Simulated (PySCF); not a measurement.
**One shape, several levels: GeF2 (SMILES [F][Ge][F])**

Aim: a comparison of 6 runs (B2PLYP/def2-TZVPP, B3LYP/def2-TZVPP, BHLYP/def2-TZVPP, M06-2X/def2-TZVPP, r2SCAN/def2-TZVPP, CCSD(T)/def2-TZVPP) of GeF2. 

The results are computed with PySCF 2.14.0.

3 further runs of the same task are left out: 3 set aside as unsound or not needed.

**Experimental background.**

Gas-phase and matrix data for the germanium difluoride molecule, GeF₂

All values here are compiled in reference works and describe the single GeF₂ molecule, not the solid difluoride. The structure is the best established part. Microwave spectroscopy of the gas gives an equilibrium Ge–F bond length of 1.7321 Å [3] and an equilibrium F–Ge–F angle of 97.17° [3] or 97.15° [4]. Being equilibrium parameters, they can be set directly beside a computed energy minimum. The electric dipole moment of the gas-phase molecule is 2.61 D [2].

The electronic origin T₀₀ of the lowest-lying ³B₁ state, measured from the ¹A₁ ground state by electronic spectroscopy of the gas, is 30582.7 cm⁻¹ [5]. It connects the vibrational ground levels of the two states and is neither a vertical excitation energy nor a difference between potential minima.

For the molecule held in a matrix, two sets of stretching wavenumbers are compiled. One places the symmetric stretch ν₁ at 692 cm⁻¹ and the antisymmetric stretch ν₃ at 663 cm⁻¹ [6]; the other has 685 and 655 cm⁻¹ [7]. The sets differ by 7 to 8 cm⁻¹, but in both the symmetric stretch is the higher of the two. The bend ν₂ is given as 263 cm⁻¹ [7], a value that may come from gas-phase work rather than from a matrix. Anharmonicity lowers the observed stretching fundamentals by roughly 1% relative to computed harmonic wavenumbers.

The enthalpy of formation of the gas from the elements at 298 K is −574 ± 20 kJ/mol [1]. An uncertainty of that size, about 0.2 eV per molecule, allows only a coarse check on computed energies.

Sources

[1] a printed reference work, on enthalpies of formation of free radicals
[2] a printed reference work, on electric dipole moments of small molecules
[3] a printed reference work, on gas-phase molecular structures, bond lengths and angles
[4] a printed reference work, on gas-phase structures of small inorganic molecules
[5] a printed reference work, on spectroscopy of triatomic heavy carbene analogs
[6] a printed reference work, on vibrational frequencies of triatomic metal halide molecules
[7] a printed reference work, on vibrational frequencies of triatomic metal halides

This is context; the session makes no direct comparison.

**1. The structure to begin with**

GeF2 has 3 atoms, charge 0, and is taken as a singlet. SMILES: `[F][Ge][F]`. One bond was lengthened or shortened from a relaxed shape.

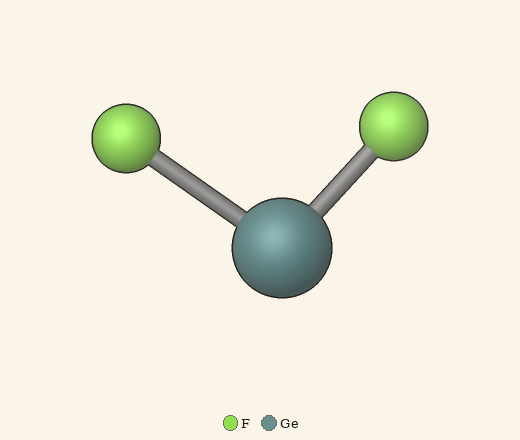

The structure, seen from a chosen angle (fluorine green, germanium teal).

**2. The energy at B2PLYP/def2-TZVPP (run 1)**

File calc.py:

```python
from pyscf import gto, dft, mp

mol = gto.M(
    atom='F -0.872912 -1.222792 -0.620157; Ge 0.637500 -0.295200 0.320200; F 0.027600 1.332100 0.164100',
    basis='def2-tzvpp',
    verbose=3,
    spin=0,
    max_memory=1860,
)

mf = dft.RKS(mol, xc='0.53*HF + 0.47*B88, 0.73*LYP')
mf.conv_tol = 1e-10
mf.grids.level = 5
mf.kernel()
if not mf.converged:
    mf = mf.newton().run(mf.mo_coeff, mf.mo_occ)

pt = mp.MP2(mf, frozen=11).run()
energy = mf.e_tot + 0.27 * pt.e_corr
print('PT2 part  %.8f' % (0.27 * pt.e_corr))
print('E = %.10f Eh' % energy)
```

The run is started by

```sh
$ OMP_NUM_THREADS=1 python calc.py
```

Log:

```text
converged SCF energy = -2276.13622214811
E(RMP2) = -2277.02444452707  E_corr = -0.888222378959082
E(SCS-RMP2) = -2276.98556122042  E_corr = -0.849339072313318
PT2 part  -0.23982004
E = -2276.3760421904 Eh
```

Wall time 16 s (1 thread of Arm Neoverse V1, shared host); peak memory 0.57 GiB.

**3. A single-point energy at B3LYP/def2-TZVPP (run 2)**

File input.py:

```python
from pyscf import gto, dft

molecule = gto.M(
    atom='F -0.872912 -1.222792 -0.620157; Ge 0.637500 -0.295200 0.320200; F 0.027600 1.332100 0.164100',
    basis='def2-tzvpp',
    max_memory=1860,
    charge=0,
    verbose=3,
)

ks = dft.RKS(molecule, xc='b3lyp')
ks.conv_tol = 1e-10
ks.grids.level = 5
ks.kernel()
if not ks.converged:
    ks = ks.newton().run(ks.mo_coeff, ks.mo_occ)

energy = ks.e_tot
print('E = %.10f Eh' % energy)
```

The run is started by

```sh
$ OMP_NUM_THREADS=1 python input.py
```

Log:

```text
converged SCF energy = -2276.89333166932
E = -2276.8933316693 Eh
```

Run time: 16 s. Hardware: 1 thread of Arm Neoverse V1, shared host; peak memory 0.57 GiB.

Run 3 isn't shown in full; the table further down has it.

**4. The energy at M06-2X/def2-TZVPP (run 4)**

File input.xyz:

```xyz
3
F2Ge
F     -0.872912    -1.222792    -0.620157
Ge     0.637500    -0.295200     0.320200
F      0.027600     1.332100     0.164100
```

File input.py:

```python
from pyscf import gto, dft

mol = gto.M(
    atom='input.xyz',
    max_memory=1860,
    basis='def2-tzvpp',
    verbose=3,
)

mf = dft.RKS(mol)
mf.xc = 'm06-2x'
mf.conv_tol = 1e-10
mf.grids.level = 5
mf.kernel()
if not mf.converged:
    mf = mf.newton().run(mf.mo_coeff, mf.mo_occ)

e_tot = mf.e_tot
print('Final energy', e_tot)
```

The run is started by

```sh
$ OMP_NUM_THREADS=1 python input.py
```

Log:

```text
converged SCF energy = -2276.77913429539
Final energy -2276.77913429539
```

It took 30 s on 1 thread of Arm Neoverse V1, shared host; peak memory 0.6 GiB.

Run 5 isn't shown in full; the table further down has it.

**5. The energy at CCSD(T)/def2-TZVPP (run 6)**

File job.py:

```python
from pyscf import gto, scf, cc

mol = gto.M(
    atom='''
F       -0.872912      -1.222792      -0.620157
Ge       0.637500      -0.295200       0.320200
F        0.027600       1.332100       0.164100
''',
    basis='def2-tzvpp',
    verbose=3,
    max_memory=1860,
)

mf = scf.RHF(mol)
mf.conv_tol = 1e-10
mf.kernel()
if not mf.converged:
    mf = mf.newton().run(mf.mo_coeff, mf.mo_occ)

mycc = cc.CCSD(mf, frozen=11)
mycc.kernel()
e_t = mycc.ccsd_t()
etot = mycc.e_tot + e_t
print('E(%s) = %.9f' % ('CCSD(T)', etot))
```

The run is started by

```sh
$ OMP_NUM_THREADS=1 python job.py
```

Log:

```text
converged SCF energy = -2274.38744410466
E(CCSD) = -2275.116410532978  E_corr = -0.728966428320552
CCSD(T) correction = -0.025434553866477
E(CCSD(T)) = -2275.141845087
```

Run time: 1.8 min. Hardware: 1 thread of Arm Neoverse V1, shared host; peak memory 0.81 GiB.

**6. The series**

| run | level | frozen core orbitals | integration grid | energy (Eh) | dipole moment (D) of the reference | HOMO energy (eV) | LUMO energy (eV) | wall time |
| --- | --- | --- | --- | --- | --- | --- | --- | --- |
| 1 | B2PLYP/def2-TZVPP | 11 | 5 | -2276.376042 | 4.01 | -10.49 | -2.06 | 16 s |
| 2 | B3LYP/def2-TZVPP | – | 5 | -2276.893332 | 3.75 | -9.09 | -3.38 | 16 s |
| 3 | BHLYP/def2-TZVPP | – | 5 | -2276.746525 | 4.02 | -10.57 | -2.36 | 15 s |
| 4 | M06-2X/def2-TZVPP | – | 5 | -2276.779134 | 3.84 | -10.56 | -2.28 | 30 s |
| 5 | r2SCAN/def2-TZVPP | – | 5 | -2276.749471 | 3.48 | -8.23 | -3.84 | 31 s |
| 6 | CCSD(T)/def2-TZVPP | 11 | – | -2275.141845 | 4.16 | -12.34 | -0.14 | 1.8 min |

**7. What came out**

| quantity | value |
| --- | --- |
| run 6: total energy | -2275.14185 Eh |
| run 6: dipole moment (Hartree–Fock density) | 4.16 D |
| run 6: HOMO energy (Hartree–Fock orbitals) | -12.34 eV |
| run 6: LUMO energy (Hartree–Fock orbitals) | -0.14 eV |
| run 6: HOMO–LUMO gap (Hartree–Fock orbitals) | 12.20 eV |
| run 6: correlation energy (11 core orbitals frozen) | -754.4 mEh |
| run 6: (T) correction | -25.43 mEh |
| run 6: T1 diagnostic | 0.017 |

In words: Over runs 1, 2, 3, 4, 5 the dipole moment (its size) runs from 3.48 D (r2SCAN/def2-TZVPP) to 4.02 D (BHLYP/def2-TZVPP). Over runs 1, 2, 3, 4, 5 the HOMO–LUMO gap runs from 4.39 eV (r2SCAN/def2-TZVPP) to 8.43 eV (B2PLYP/def2-TZVPP). A double hybrid's value is that of its SCF part. Totals of different functionals can't be ranked against each other. All runs together took 3.6 min, the longest 1.8 min.
